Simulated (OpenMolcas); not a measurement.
**Li2 (lithium dimer), step by step**

Wanted: a single-point energy (UHF/6-31G), then a single-point energy (CASSCF(2,2)/6-31G), then the energy (CASPT2(2,2)/6-31G), then a single-point energy (SC-NEVPT2(2,2)/6-31G), then a single-point energy (MRCI(2,2)/6-31G) of Li2 (lithium dimer). 

Program for the calculation: OpenMolcas 26.06.

**Experimental background.**

Li₂ (dilithium), free molecule: measured properties

In its X ¹Σg⁺ ground state, gas-phase Li₂ is held together by a single long, weak σ bond formed mainly from the two 2s electrons, and the values that follow, all from reference works, describe that bond and the response of its electrons.

The equilibrium bond length is given as 2.673 Å [10], 2.672 Å [7] and 2.67 Å [9], from spectroscopy. The rotational constant Bₑ is 0.6726 cm⁻¹ [10] or 0.672 cm⁻¹ [9], and a further work gives B as 0.67 cm⁻¹ [11]. Taken with the bond length, these constants correspond to ⁷Li₂; for ⁶Li₂ the same bond length would give a Bₑ about 17% larger.

The harmonic stretching wavenumber is 351.4 cm⁻¹ [9] or, rounded, 351 cm⁻¹ [8]. The 351.3 cm⁻¹ given for the Li–Li stretch [7] is also the harmonic constant, not the observed fundamental, and matches these. The harmonic constant is the one to set beside a calculated harmonic frequency, with the mass of ⁷Li used for both atoms.

The weakness of the bond shows in its dissociation energy. Spectroscopic data give D₀, counted from the ground vibrational level, as 8342 cm⁻¹ [5], or about 100 kJ/mol. Another compiled value is 101.0 ± 1.2 kJ/mol [6], and a third, 105 kJ/mol [4], is somewhat above the usual D₀. For comparison with calculation, D₀ is the best defined of the three, but it already includes the zero-point energy: the depth of the potential well, Dₑ, is larger by about 2 kJ/mol.

Removing one electron from the dimer takes 5.1127 ± 0.0003 eV [2], in agreement with a compiled 5.11 eV [1]. A lower figure of 4.96 eV [3] is an old value, about 0.15 eV below the other two, and is not a sound reference.

The diffuse bonding electrons also make the molecule highly polarizable. The average static dipole polarizability is 34 × 10⁻²⁴ cm³ [12], an older value, to be compared with one third of the trace of the calculated tensor.

Sources

[1] a printed reference work, on ionic radii, ionisation potentials and electron affinities
[2] a printed reference work, on gas-phase ionization energies and ion heats of formation
[3] a printed reference work, on Hartree-Fock wave functions of diatomic molecules
[4] a printed reference work, on bond dissociation and ionization energies of small molecules
[5] a printed reference work, on spectroscopic constants of ground-state diatomic molecules
[6] a printed reference work, on dissociation energies of small intermetallic molecules
[7] a printed reference work, on molecular spectroscopy data for small molecules
[8] a printed reference work, on vibrational spectra of diatomic molecules
[9] a printed reference work, on molecular orbitals and spectroscopic parameters of dimers
[10] a printed reference work, on spectroscopic constants of diatomic molecules
[11] a printed reference work, on rotational energy levels and spectroscopy of linear molecules
[12] a printed reference work, on average electric dipole polarizabilities of molecules

The runs below aren't set against these values.

## 1. The structure to begin with

Li2: 2 atoms, total charge 0, spin state singlet. SMILES: `[Li][Li]`. The Li1–Li2 distance was set to 4.009 Å, away from the relaxed value.

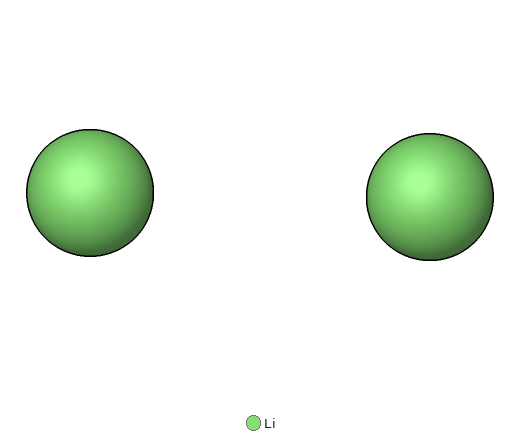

Viewed from a chosen angle; lithium green.

## 2. A single-point energy at UHF/6-31G (run 1)

Contents of step1.inp:

```
&GATEWAY
BasLib = $CurrDir
Coord
2
angstrom
Li       0.000000       0.000000      -1.336400
Li       0.000000       0.000000       2.672900
Basis = 6-31G
Group = NoSym
&SEWARD
&SCF
UHF
Scramble = 0.25
PrOrbitals = 1 1
```

The basis set 6-31G is read from a file made from the Basis Set Exchange's data (not shown).

Launch:

```bash
export MOLCAS_MEM=1860
pymolcas step1.inp > step1.log
```

Log:

```text
--- Start Module: gateway ---
[...]
--- Stop Module: gateway /rc=_RC_ALL_IS_WELL_ ---
--- Start Module: seward ---
[...]
      Basis functions           18
--- Stop Module: seward /rc=_RC_ALL_IS_WELL_ ---
--- Start Module: scf ---
[...]
       Convergence after  19 Iterations
[...]
::    Total SCF energy                                -14.8652999538
[...]
      Total spin, S                                     0.5436856615
[...]
      Total electronic charge=    6.000000
      Total            charge=   -0.000000
[...]
      Dipole Moment (debye):
      Origin of the operator (angstrom)=    0.0000    0.0000    0.6682
                   X= -1.8186E-13               Y= -4.6886E-14               Z=  5.9439E-04           Total=  5.9439E-04
      Quadrupole Moment (debye*angstrom):
[...]
--- Stop Module: scf /rc=_RC_ALL_IS_WELL_ ---
[...]
```

Wall time 1.8 s (1 thread of Arm Neoverse V1, shared host); peak memory 0.37 GiB.

## 3. The energy at CASSCF(2,2)/6-31G (run 2)

Contents of step2.inp:

```
&gateway
 baslib
 $CurrDir
 coord
 2
 angstrom
 Li       0.000000       0.000000      -1.336400
 Li       0.000000       0.000000       2.672900
 basis
 6-31G
 group
 NoSym

&seward

&rasscf
 fileorb
 $CurrDir/step1.UnaOrb
 spin
 1
 nactel
 2 0 0
 inactive
 2
 ras2
 2
 orblisting
 Nothing
```

The basis set 6-31G is read from a file made from the Basis Set Exchange's data (not shown).

Launch:

```bash
export MOLCAS_MEM=1860
pymolcas step2.inp > step2.log
```

Log:

```text
--- Start Module: gateway ---
[...]
--- Stop Module: gateway /rc=_RC_ALL_IS_WELL_ ---
--- Start Module: seward ---
[...]
      Basis functions           18
--- Stop Module: seward /rc=_RC_ALL_IS_WELL_ ---
--- Start Module: rasscf ---
[...]
      Number of active orbitals                  2
[...]
      Spin quantum number                      0.0
[...]
      Active orbitals                            2
[...]
      Number of CSFs                             3
[...]
      Number of root(s) required                 1
[...]
      Convergence after 12 iterations
[...]
      printout of CI-coefficients larger than  0.05 for root  1
      energy=     -14.870242
      conf/sym  11     Coeff  Weight
             1  20  -0.91092 0.82977
             3  02   0.41259 0.17023
      Natural orbitals and occupation numbers for root  1
      sym 1:   1.659546   0.340454
      ************************************************************************************************************************
      *                                                    Final results                                                     *
[...]
::    RASSCF root number  1 Total energy:    -14.87024238
[...]
      Total electronic charge=    6.000000
      Total            charge=   -0.000000
[...]
      Dipole Moment (debye):
      Origin of the operator (angstrom)=    0.0000    0.0000    0.6682
                   X=  2.1943E-12               Y= -2.4116E-12               Z=  3.0210E-04           Total=  3.0210E-04
      Quadrupole Moment (debye*angstrom):
[...]
--- Stop Module: rasscf /rc=_RC_ALL_IS_WELL_ ---
[...]
```

It took 1.6 s on 1 thread of Arm Neoverse V1, shared host; peak memory 0.37 GiB.

## 4. A single-point energy at CASPT2(2,2)/6-31G (run 3)

Contents of step3.inp:

```
&GATEWAY
 BASLIB=$CurrDir
 COORD
 2
 angstrom
 Li       0.000000       0.000000      -1.336400
 Li       0.000000       0.000000       2.672900
 BASIS=6-31G
 GROUP=NoSym

&SEWARD

&RASSCF
 FILEORB=$CurrDir/step2.RasOrb
 SPIN=1
 NACTEL=2 0 0
 INACTIVE=2
 RAS2=2
 ORBLISTING=Nothing

&CASPT2
 IMAGINARY=0.1
 FROZEN=0
```

The basis set 6-31G is read from a file made from the Basis Set Exchange's data (not shown).

Launch:

```bash
export MOLCAS_MEM=1860
pymolcas step3.inp > step3.log
```

Log:

```text
--- Start Module: gateway ---
[...]
--- Stop Module: gateway /rc=_RC_ALL_IS_WELL_ ---
[...]
      Basis functions           18
[...]
--- Start Module: rasscf ---
[...]
      Number of active orbitals                  2
[...]
      Spin quantum number                      0.0
[...]
      Active orbitals                            2
[...]
      Number of CSFs                             3
[...]
      Number of root(s) required                 1
[...]
      Convergence after  4 iterations
[...]
      printout of CI-coefficients larger than  0.05 for root  1
      energy=     -14.870242
      conf/sym  11     Coeff  Weight
             1  20  -0.91092 0.82977
             3  02   0.41258 0.17023
      Natural orbitals and occupation numbers for root  1
      sym 1:   1.659548   0.340452
      ************************************************************************************************************************
      *                                                    Final results                                                     *
[...]
::    RASSCF root number  1 Total energy:    -14.87024238
[...]
      Total electronic charge=    6.000000
      Total            charge=   -0.000000
[...]
      Dipole Moment (debye):
      Origin of the operator (angstrom)=    0.0000    0.0000    0.6682
                   X=  2.1977E-12               Y= -2.4000E-12               Z=  2.2186E-04           Total=  2.2186E-04
      Quadrupole Moment (debye*angstrom):
[...]
--- Stop Module: rasscf /rc=_RC_ALL_IS_WELL_ ---
--- Start Module: caspt2 ---
[...]
      E2 (Variational):          -0.0037553099
      Total energy:             -14.8739976928
[...]
      Reference weight:           0.99375
[...]
::    CASPT2 Root  1     Total energy:    -14.87399769
[...]
--- Stop Module: caspt2 /rc=_RC_ALL_IS_WELL_ ---
[...]
```

Wall time 1.6 s (1 thread of Arm Neoverse V1, shared host); peak memory 0.37 GiB.

## 5. A single-point energy at SC-NEVPT2(2,2)/6-31G (run 4)

Contents of step4.input:

```
* Li2 NEVPT2
>>> EXPORT MOLCAS_PRINT=2

&GATEWAY
 BasLib=$CurrDir
 Coord
 2
 angstrom
 Li       0.000000       0.000000      -1.336400
 Li       0.000000       0.000000       2.672900
 Basis=6-31G
 Group=NoSym

&SEWARD

&RASSCF
 FileOrb=$CurrDir/step2.RasOrb
 Spin=1
 Nactel=2 0 0
 Inactive=2
 Ras2=2
 OrbListing=Nothing

&CASPT2
 SC-NEVPT2
 Frozen=0
```

The basis set 6-31G is read from a file made from the Basis Set Exchange's data (not shown).

Launch:

```bash
export MOLCAS_MEM=1860
pymolcas step4.input > step4.log
```

Log:

```text
--- Start Module: gateway ---
[...]
--- Stop Module: gateway /rc=_RC_ALL_IS_WELL_ ---
[...]
      Basis functions           18
[...]
--- Start Module: rasscf ---
[...]
      Number of active orbitals                  2
[...]
      Spin quantum number                      0.0
[...]
      Active orbitals                            2
[...]
      Number of CSFs                             3
[...]
      Number of root(s) required                 1
[...]
      Convergence after  4 iterations
[...]
      printout of CI-coefficients larger than  0.05 for root  1
      energy=     -14.870242
      conf/sym  11     Coeff  Weight
             1  20  -0.91092 0.82977
             3  02   0.41258 0.17023
      Natural orbitals and occupation numbers for root  1
      sym 1:   1.659548   0.340452
      ************************************************************************************************************************
      *                                                    Final results                                                     *
[...]
::    RASSCF root number  1 Total energy:    -14.87024238
[...]
      Total electronic charge=    6.000000
      Total            charge=   -0.000000
[...]
      Dipole Moment (debye):
      Origin of the operator (angstrom)=    0.0000    0.0000    0.6682
                   X=  2.1977E-12               Y= -2.4000E-12               Z=  2.2186E-04           Total=  2.2186E-04
      Quadrupole Moment (debye*angstrom):
[...]
--- Stop Module: rasscf /rc=_RC_ALL_IS_WELL_ ---
--- Start Module: caspt2 ---
[...]
      E2 (Variational):          -0.0027542325
[...]
      E2 (Variational):          -0.0027542311
      Total energy:             -14.8729966139
[...]
      Reference weight:           0.99679
[...]
::    SC-NEVPT2 Root  1     Total energy:    -14.87299661
[...]
--- Stop Module: caspt2 /rc=_RC_ALL_IS_WELL_ ---
[...]
```

Run time: 1.6 s. Hardware: 1 thread of Arm Neoverse V1, shared host; peak memory 0.37 GiB.

## 6. A single-point energy at MRCI(2,2)/6-31G (run 5)

Contents of step5.input:

```
>>> EXPORT MOLCAS_PRINT=2
&gateway
baslib=$CurrDir
coord
2
angstrom
Li       0.000000       0.000000      -1.336400
Li       0.000000       0.000000       2.672900
basis=6-31G
group=NoSym
&seward
&rasscf
fileorb=$CurrDir/step2.RasOrb
spin=1
nactel=2 0 0
inactive=2
ras2=2
orblisting=Nothing
&motra
lumorb
frozen=0
&guga
electrons=6
spin=1
inactive=2
active=2
ciall=1
&mrci
sdci
```

The basis set 6-31G is read from a file made from the Basis Set Exchange's data (not shown).

Launch:

```bash
export MOLCAS_MEM=1860
pymolcas step5.input > step5.log
```

Log:

```text
--- Start Module: gateway ---
[...]
--- Stop Module: gateway /rc=_RC_ALL_IS_WELL_ ---
[...]
      Basis functions           18
[...]
      Number of active orbitals                  2
[...]
      Spin quantum number                      0.0
[...]
      Active orbitals                            2
[...]
      Number of CSFs                             3
[...]
      Number of root(s) required                 1
[...]
      Convergence after  4 iterations
[...]
      printout of CI-coefficients larger than  0.05 for root  1
      energy=     -14.870242
      conf/sym  11     Coeff  Weight
             1  20  -0.91092 0.82977
             3  02   0.41258 0.17023
      Natural orbitals and occupation numbers for root  1
      sym 1:   1.659548   0.340452
      ************************************************************************************************************************
      *                                                    Final results                                                     *
[...]
::    RASSCF root number  1 Total energy:    -14.87024238
[...]
      Dipole Moment (debye):
      Origin of the operator (angstrom)=    0.0000    0.0000    0.6682
                   X=  2.1977E-12               Y= -2.4000E-12               Z=  2.2186E-04           Total=  2.2186E-04
      Quadrupole Moment (debye*angstrom):
[...]
--- Start Module: guga ---
[...]
--- Stop Module: guga /rc=_RC_ALL_IS_WELL_ ---
[...]
       (But an ACPF correction will be computed)
       USE THE DEFAULT ACPF G-VALUE GFAC=  0.33333333333333331
[...]
                      CI ENERGY:   -14.87759628
[...]
                ACPF CORRECTION:    -0.00016927
[...]
      Total electronic charge=    6.000000
      Total            charge=    0.000000
[...]
     ACPF CORRECTION:     -0.00016927
[...]
  CI State   1     Total energy:    -14.87759628     QDav:     -0.00025686     QACPF:     -0.00016927
[...]
```

Wall time 1.7 s (1 thread of Arm Neoverse V1, shared host); peak memory 0.37 GiB.

## 7. Outcome

| quantity | value |
| --- | --- |
| run 1, UHF/6-31G: total energy | -14.86530 Eh |
| run 1, UHF/6-31G: dipole moment | 0.00 D |
| run 1, UHF/6-31G: HOMO energy | -5.26 eV |
| run 1, UHF/6-31G: LUMO energy | 0.54 eV |
| run 1, UHF/6-31G: HOMO–LUMO gap | 5.80 eV |
| run 1, UHF/6-31G: ⟨S²⟩ | 0.839 |
| run 2, CASSCF(2,2)/6-31G: total energy | -14.87024 Eh |
| run 2, CASSCF(2,2)/6-31G: dipole moment (CASSCF density) | 0.00 D |
| run 3, CASPT2(2,2)/6-31G: total energy | -14.87400 Eh |
| run 3, CASPT2(2,2)/6-31G: dipole moment (CASSCF density) | 0.00 D |
| run 4, SC-NEVPT2(2,2)/6-31G: total energy | -14.87300 Eh |
| run 4, SC-NEVPT2(2,2)/6-31G: dipole moment (CASSCF density) | 0.00 D |
| run 5, MRCI(2,2)/6-31G: total energy | -14.87760 Eh |
| run 5, MRCI(2,2)/6-31G: dipole moment (CASSCF density) | 0.00 D |

What this shows: ⟨S²⟩ (run 1, UHF/6-31G) is 0.84 where a pure singlet has 0.00: the reference is spin-contaminated.
